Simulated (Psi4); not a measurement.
# H2Te (SMILES [TeH2]): levels of theory compared

We compute a comparison of 4 runs (HF/def2-TZVPP, CAM-B3LYP/def2-SVPD, MP2/def2-SV(P), CCSD(T)/def2-TZVP) of H2Te. 

The results are computed with Psi4 1.11.

3 further runs of the same task are left out: 2 that didn't finish, 1 set aside as unsound or not needed.

**Experimental background.**

Hydrogen telluride, H₂Te: measured properties of the free molecule

Q: How long is the Te–H bond?
A: Reference works give 1.653 Å for the gas, an r₀ value for the ground state from infrared spectroscopy [1], and 1.658 Å [5]. A third compiled figure, 169 pm [6], is old and too long; the usual length is about 1.66 Å. The two shorter values suit a general check of a computed geometry, but their 0.005 Å difference is not a fine test.

Q: What is the H–Te–H angle?
A: It is close to a right angle. Compiled values for the gas are 90.3° [2] and, for the r₀ structure, 90.2° [4]. An older value of 89.5 ± 1° [3] covers both within its uncertainty.

Q: What are the rotational constants?
A: For the ground vibrational level, a reference work lists A₀ = 6.248, B₀ = 6.097 and C₀ = 3.036 cm⁻¹ [4]. A₀ and B₀ differ by only 0.151 cm⁻¹, so the molecule is close to an oblate symmetric top.

Q: Where does the bending vibration lie?
A: The compiled value for ν₂ in the electronic ground state, X ¹A₁, is 860.79 cm⁻¹, from infrared spectroscopy of the gas [1]. This is an observed, anharmonic frequency; a calculated harmonic one should lie higher, by roughly 2 %.

Q: How much energy removes the first electron?
A: The first ionisation potential is 9.138 eV, a reference-work value taken from the limit of a Rydberg series in the ultraviolet absorption of the gas [1]. The matching calculated quantity is the energy difference between ion and molecule, not an orbital energy.

Sources

[1] a printed reference work, on molecular constants of electronic states of triatomic hydrides
[2] a printed reference work, on bond lengths and angles of gas-phase molecules
[3] a printed reference work, on bond angles and ionic crystal lattice energies
[4] a printed reference work, on rotational constants and geometry of small molecules
[5] a printed reference work, on equilibrium geometries of small hydride molecules
[6] a printed reference work, on bonding and hybridisation in main-group hydrides

This is context; the session makes no direct comparison.

## 1. The structure to begin with

H2Te: 3 atoms, total charge 0, spin state singlet. SMILES: `[TeH2]`. The coordinates come from a PBE0-D4/def2-TZVP relaxation.

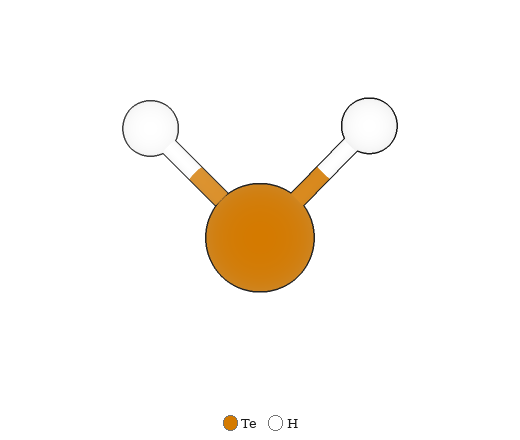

Viewed from a chosen angle; tellurium orange, hydrogen white.

## 2. Energy and one-electron properties at HF/def2-TZVPP (core potential, IEF-PCM chlorobenzene) (run 1)

File run.py:

```python
import psi4

psi4.set_memory('1600 MB')
psi4.set_num_threads(1)
psi4.core.set_output_file('h2te.out', False)

mol = psi4.geometry("""
0 1
Te     0.579000    -0.464000     0.259000
H      0.251700     1.159200     0.266100
H     -0.841600    -0.760100    -0.538300
units angstrom
symmetry c1
no_reorient
no_com
""")

options = {'basis': 'def2-TZVPP', 'reference': 'rhf', 'scf_type': 'pk', 'scf_initial_accelerator': 'ediis', 'diis': False, 'guess': 'huckel', 'maxiter': 50, 'pcm': True}
psi4.set_options(options)
psi4.pcm_helper("""
  Units = Angstrom
  Medium {
    SolverType = IEFPCM
    Solvent = Chlorobenzene
  }
  Cavity {
    Type = GePol
    RadiiSet = UFF
    Scaling = False
    Area = 0.3
    Mode = Implicit
  }
""")

e, wfn = psi4.energy('scf', return_wfn=True)
psi4.oeprop(wfn, 'QUADRUPOLE', 'WIBERG_LOWDIN_INDICES', 'MULLIKEN_CHARGES', 'LOWDIN_CHARGES', title='SCF')
print(f'scf energy: {e:.10f} Eh')
```

Command:

```sh
$ python run.py
```

h2te.out:

```text
[...]
  Running in c1 symmetry.
[...]
  Nuclear repulsion =   15.565328682154322
[...]
  Multiplicity = 1
[...]
  Nalpha       = 13
  Nbeta        = 13
[...]
    Number of basis functions: 78
[...]
   @RHF iter   1:  -267.85166920126659   -2.67852e+02   1.22206e-02 EDIIS
[...]
   @RHF iter  14:  -268.15579285216239   -7.84786e-09   9.17011e-07
[...]
    Orbital Energies [Eh]
    ---------------------
    Doubly Occupied:
       1A     -7.115709     2A     -5.086459     3A     -5.082796
       4A     -5.076959     5A     -1.946619     6A     -1.943070
       7A     -1.936174     8A     -1.932240     9A     -1.932225
      10A     -0.823817    11A     -0.502814    12A     -0.436587
      13A     -0.322839
[...]
  @RHF Final Energy:  -268.15579285216239
   => Energetics <=
    Nuclear Repulsion Energy =             15.5653286821543215
    One-Electron Energy =                -498.9949449090451026
    Two-Electron Energy =                 215.2762408044942504
    PCM Polarization Energy =              -0.0024174297658480
    Total Energy =                       -268.1557928521623921
[...]
 Multipole Moments:
 ------------------------------------------------------------------------------------
     Multipole            Electronic (a.u.)      Nuclear  (a.u.)        Total (a.u.)
 ------------------------------------------------------------------------------------
 L = 1.  Multiply by 2.5417464519 to convert [e a0] to [Debye]
 Dipole X            :        -25.2354387           25.1448848           -0.0905539
 Dipole Y            :         20.3584716          -20.2898004            0.0686712
 Dipole Z            :        -11.2730994           11.2321541           -0.0409452
 Magnitude           :                                                    0.1207984
 L = 2.  Multiply by 1.3450342976 to convert [e a0^2] to [Debye ang]
 Quadrupole XX       :        -52.5334891           31.4876051          -21.0458841
 Quadrupole XY       :         20.1238949          -19.6989692            0.4249257
[...]
  Mulliken Charges: (a.u.)
   Center  Symbol    Alpha    Beta     Spin     Total
       1    TE    11.96262 11.96262  0.00000  0.07475
       2     H     0.51869  0.51869  0.00000 -0.03737
       3     H     0.51869  0.51869  0.00000 -0.03738
   Total alpha = 13.00000, Total beta = 13.00000, Total charge = -0.00000
  Lowdin Charges: (a.u.)
   Center  Symbol    Alpha    Beta     Spin     Total
       1    TE    11.85143 11.85143  0.00000  0.29713
       2     H     0.57427  0.57427  0.00000 -0.14853
       3     H     0.57430  0.57430  0.00000 -0.14860
[...]
```

Standard output:

```text
scf energy: -268.1557928522 Eh
```

It took 2.5 s on 1 thread of Intel Xeon 6975P-C (Granite Rapids), shared host; peak memory 0.28 GiB.

Atomic charges (e):

```tsv
atom	Löwdin	Mulliken
Te1	+0.297	+0.075
H2	-0.149	-0.037
H3	-0.149	-0.037
```

## 3. Energy and forces at CAM-B3LYP/def2-SVPD (core potential) (run 2)

File h2te.xyz:

```xyz
3
H2Te
Te     0.579000    -0.464000     0.259000
H      0.251700     1.159200     0.266100
H     -0.841600    -0.760100    -0.538300
```

File run.py:

```python
import psi4

psi4.set_memory('1600 MB')
psi4.set_num_threads(1)
psi4.core.set_output_file('h2te.out', False)

with open('h2te.xyz') as f:
    atoms = ''.join(f.readlines()[2:])
mol = psi4.geometry('0 1\n' + atoms + 'symmetry c1')

options = {'basis': 'def2-SVPD', 'reference': 'rks', 'puream': True, 'e_convergence': 1e-09, 'd_convergence': 1e-08, 'scf_type': 'pk', 'dft_radial_points': 99, 'dft_spherical_points': 590}
psi4.set_options(options)

energy_value, wavefunction = psi4.gradient('CAM-B3LYP', return_wfn=True)
psi4.oeprop(wavefunction, 'MULLIKEN_CHARGES', 'MAYER_INDICES', 'WIBERG_LOWDIN_INDICES', title='CAM-B3LYP')
print('gradient / Eh bohr^-1')
print(energy_value.np.round(6))
print(f'energy = {wavefunction.energy():.10f} Eh')
for k, v in sorted(psi4.core.scalar_variables().items()):
    print(f'{k:45s} {v:18.10f}')
```

Command:

```sh
$ python run.py
```

h2te.out:

```text
[...]
  Running in c1 symmetry.
[...]
  Nuclear repulsion =   15.565328682154320
[...]
  Multiplicity = 1
[...]
  Nalpha       = 13
  Nbeta        = 13
[...]
    Number of basis functions: 51
[...]
   @RKS iter   1:  -268.82302327541959   -1.84272e+00   1.43323e-02 ADIIS/DIIS
[...]
   @RKS iter   9:  -269.19440444167134   -1.00613e-11   5.98698e-09 DIIS
[...]
    Orbital Energies [Eh]
    ---------------------
    Doubly Occupied:
       1A     -6.346613     2A     -4.485526     3A     -4.481138
       4A     -4.469895     5A     -1.682942     6A     -1.680521
       7A     -1.670583     8A     -1.666892     9A     -1.665580
      10A     -0.729480    11A     -0.450339    12A     -0.394875
      13A     -0.286115
[...]
  @RKS Final Energy:  -269.19440444167134
   => Energetics <=
    Nuclear Repulsion Energy =             15.5653286821543198
    One-Electron Energy =                -499.1764209281662374
    Two-Electron Energy =                 229.9516748700448261
    DFT Exchange-Correlation Energy =     -15.5349870657042075
    Empirical Dispersion Energy =           0.0000000000000000
    VV10 Nonlocal Energy =                  0.0000000000000000
    Total Energy =                       -269.1944044416713382
[...]
 Multipole Moments:
 ------------------------------------------------------------------------------------
     Multipole            Electronic (a.u.)      Nuclear  (a.u.)        Total (a.u.)
 ------------------------------------------------------------------------------------
 L = 1.  Multiply by 2.5417464519 to convert [e a0] to [Debye]
 Dipole X            :          2.8354395           -2.8980308           -0.0625913
 Dipole Y            :         -1.9760495            2.0196176            0.0435681
 Dipole Z            :         -0.0000000           -0.0000000           -0.0000000
 Magnitude           :                                                    0.0762617
[...]
  -Total Gradient:
     Atom            X                  Y                   Z
    ------   -----------------  -----------------  -----------------
       1       -0.001245726704     0.000824092997     0.000000000793
       2       -0.000004671657    -0.001284020463    -0.000000004407
       3        0.001252908489     0.000458212349     0.000000003615
[...]
  Mulliken Charges: (a.u.)
   Center  Symbol    Alpha    Beta     Spin     Total
       1    TE    12.02096 12.02096  0.00000 -0.04192
       2     H     0.48952  0.48952  0.00000  0.02095
       3     H     0.48952  0.48952  0.00000  0.02097
   Total alpha = 13.00000, Total beta = 13.00000, Total charge = -0.00000
  Mayer Bond Indices:
[...]
```

On the terminal:

```text
gradient / Eh bohr^-1
[[-1.246e-03  8.240e-04  0.000e+00]
 [-5.000e-06 -1.284e-03 -0.000e+00]
 [ 1.253e-03  4.580e-04  0.000e+00]]
energy = -269.1944044417 Eh
CURRENT ENERGY                                   -269.1944044417
CURRENT REFERENCE ENERGY                         -269.1944044417
DD SOLVATION ENERGY                                 0.0000000000
DFT FUNCTIONAL TOTAL ENERGY                      -269.1944044417
DFT TOTAL ENERGY                                 -269.1944044417
DFT VV10 ENERGY                                     0.0000000000
DFT XC ENERGY                                     -15.5349870657
GRID ELECTRONS ALPHA                               13.0000002259
GRID ELECTRONS BETA                                13.0000002259
GRID ELECTRONS TOTAL                               26.0000004517
NUCLEAR REPULSION ENERGY                           15.5653286822
ONE-ELECTRON ENERGY                              -499.1764209282
PCM POLARIZATION ENERGY                             0.0000000000
PE ENERGY                                           0.0000000000
SCF ITERATION ENERGY                             -269.1944044417
SCF ITERATIONS                                      9.0000000000
SCF TOTAL ENERGY                                 -269.1944044417
TWO-ELECTRON ENERGY                               229.9516748700
XC GRID RADIAL POINTS                              99.0000000000
XC GRID SPHERICAL POINTS                          590.0000000000
XC GRID TOTAL POINTS                           169973.0000000000
```

Wall time 5.1 s (1 thread of Intel Xeon 6975P-C (Granite Rapids), shared host); peak memory 0.47 GiB.

Run 3 isn't shown in full; the table further down has it.

## 4. A single-point energy at CCSD(T)/def2-TZVP (core potential) (run 4)

File job.inp:

```
memory 1.6 GB

molecule {
  0 1
  Te     0.579000    -0.464000     0.259000
  H      0.251700     1.159200     0.266100
  H     -0.841600    -0.760100    -0.538300
  symmetry c1
}

set basis def2-TZVP
set puream true
set e_convergence 1e-09
set d_convergence 1e-08
set scf_type pk
set num_frozen_docc 4

E = energy("ccsd(t)")
```

Command:

```sh
$ psi4 -n 1 job.inp job.out
```

job.out:

```text
[...]
    !!!  WARNING: ECP capability is in beta. Please check occupations closely.  !!!
[...]
  Running in c1 symmetry.
[...]
  Nuclear repulsion =   15.565328682154320
[...]
  Multiplicity = 1
[...]
  Nalpha       = 13
  Nbeta        = 13
[...]
    Number of basis functions: 62
[...]
   @RHF iter   1:  -267.99080534330483   -2.39021e+00   9.44697e-03 DIIS/ADIIS
[...]
   @RHF iter  12:  -268.15279619116592   -2.10321e-12   3.88657e-09 DIIS
[...]
    Orbital Energies [Eh]
    ---------------------
    Doubly Occupied:
       1A     -7.121790     2A     -5.092695     3A     -5.088966
       4A     -5.082764     5A     -1.952998     6A     -1.949445
       7A     -1.942130     8A     -1.938130     9A     -1.938021
      10A     -0.830610    11A     -0.512015    12A     -0.444036
      13A     -0.325544
[...]
  @RHF Final Energy:  -268.15279619116592
   => Energetics <=
    Nuclear Repulsion Energy =             15.5653286821543198
    One-Electron Energy =                -498.9979627004545932
    Two-Electron Energy =                 215.2798378271344006
    Total Energy =                       -268.1527961911658622
[...]
 Multipole Moments:
 ------------------------------------------------------------------------------------
     Multipole            Electronic (a.u.)      Nuclear  (a.u.)        Total (a.u.)
 ------------------------------------------------------------------------------------
 L = 1.  Multiply by 2.5417464519 to convert [e a0] to [Debye]
 Dipole X            :          2.8216379           -2.8980308           -0.0763930
 Dipole Y            :         -1.9664481            2.0196176            0.0531695
 Dipole Z            :         -0.0000001           -0.0000000           -0.0000001
 Magnitude           :                                                    0.0930746
[...]
      * MP2 total energy                      = -268.621952972267195
[...]
      * CCSD total energy                     = -268.612007021157751
[...]
      * CCSD(T) total energy                  = -268.621461352254926
[...]
```

It took 5.4 s on 1 thread of Intel Xeon 6975P-C (Granite Rapids), shared host; peak memory 0.3 GiB.

## 5. Overview of the runs

```tsv
run	level	task	radii	energy (Eh)	HOMO energy (eV)	LUMO energy (eV)	HOMO–LUMO gap (eV)	wall time
1	HF/def2-TZVPP (core potential, IEF-PCM chlorobenzene)	properties	UFF	-268.155793	-8.78	2.58	11.37	2.5 s
2	CAM-B3LYP/def2-SVPD (core potential)	gradient	–	-269.194404	-7.79	0.25	8.04	5.1 s
3	MP2/def2-SV(P) (density fitting, core potential, density fitting for correlation)	energy	–	-268.247853	-8.80	2.60	11.41	1.3 s
4	CCSD(T)/def2-TZVP (core potential)	energy	–	-268.621461	-8.86	2.31	11.17	5.4 s
```

## 6. What came out

| quantity | value |
| --- | --- |
| run 4: total energy | -268.62146 Eh |
| run 4: HOMO energy (Hartree–Fock orbitals) | -8.86 eV |
| run 4: LUMO energy (Hartree–Fock orbitals) | 2.31 eV |
| run 4: HOMO–LUMO gap (Hartree–Fock orbitals) | 11.17 eV |
| run 4: correlation energy (4 core orbitals frozen) | -468.7 mEh |
| run 4: (T) correction | -9.45 mEh |
| run 4: T1 diagnostic | 0.011 |

All runs together took 14 s, the longest 5.4 s.
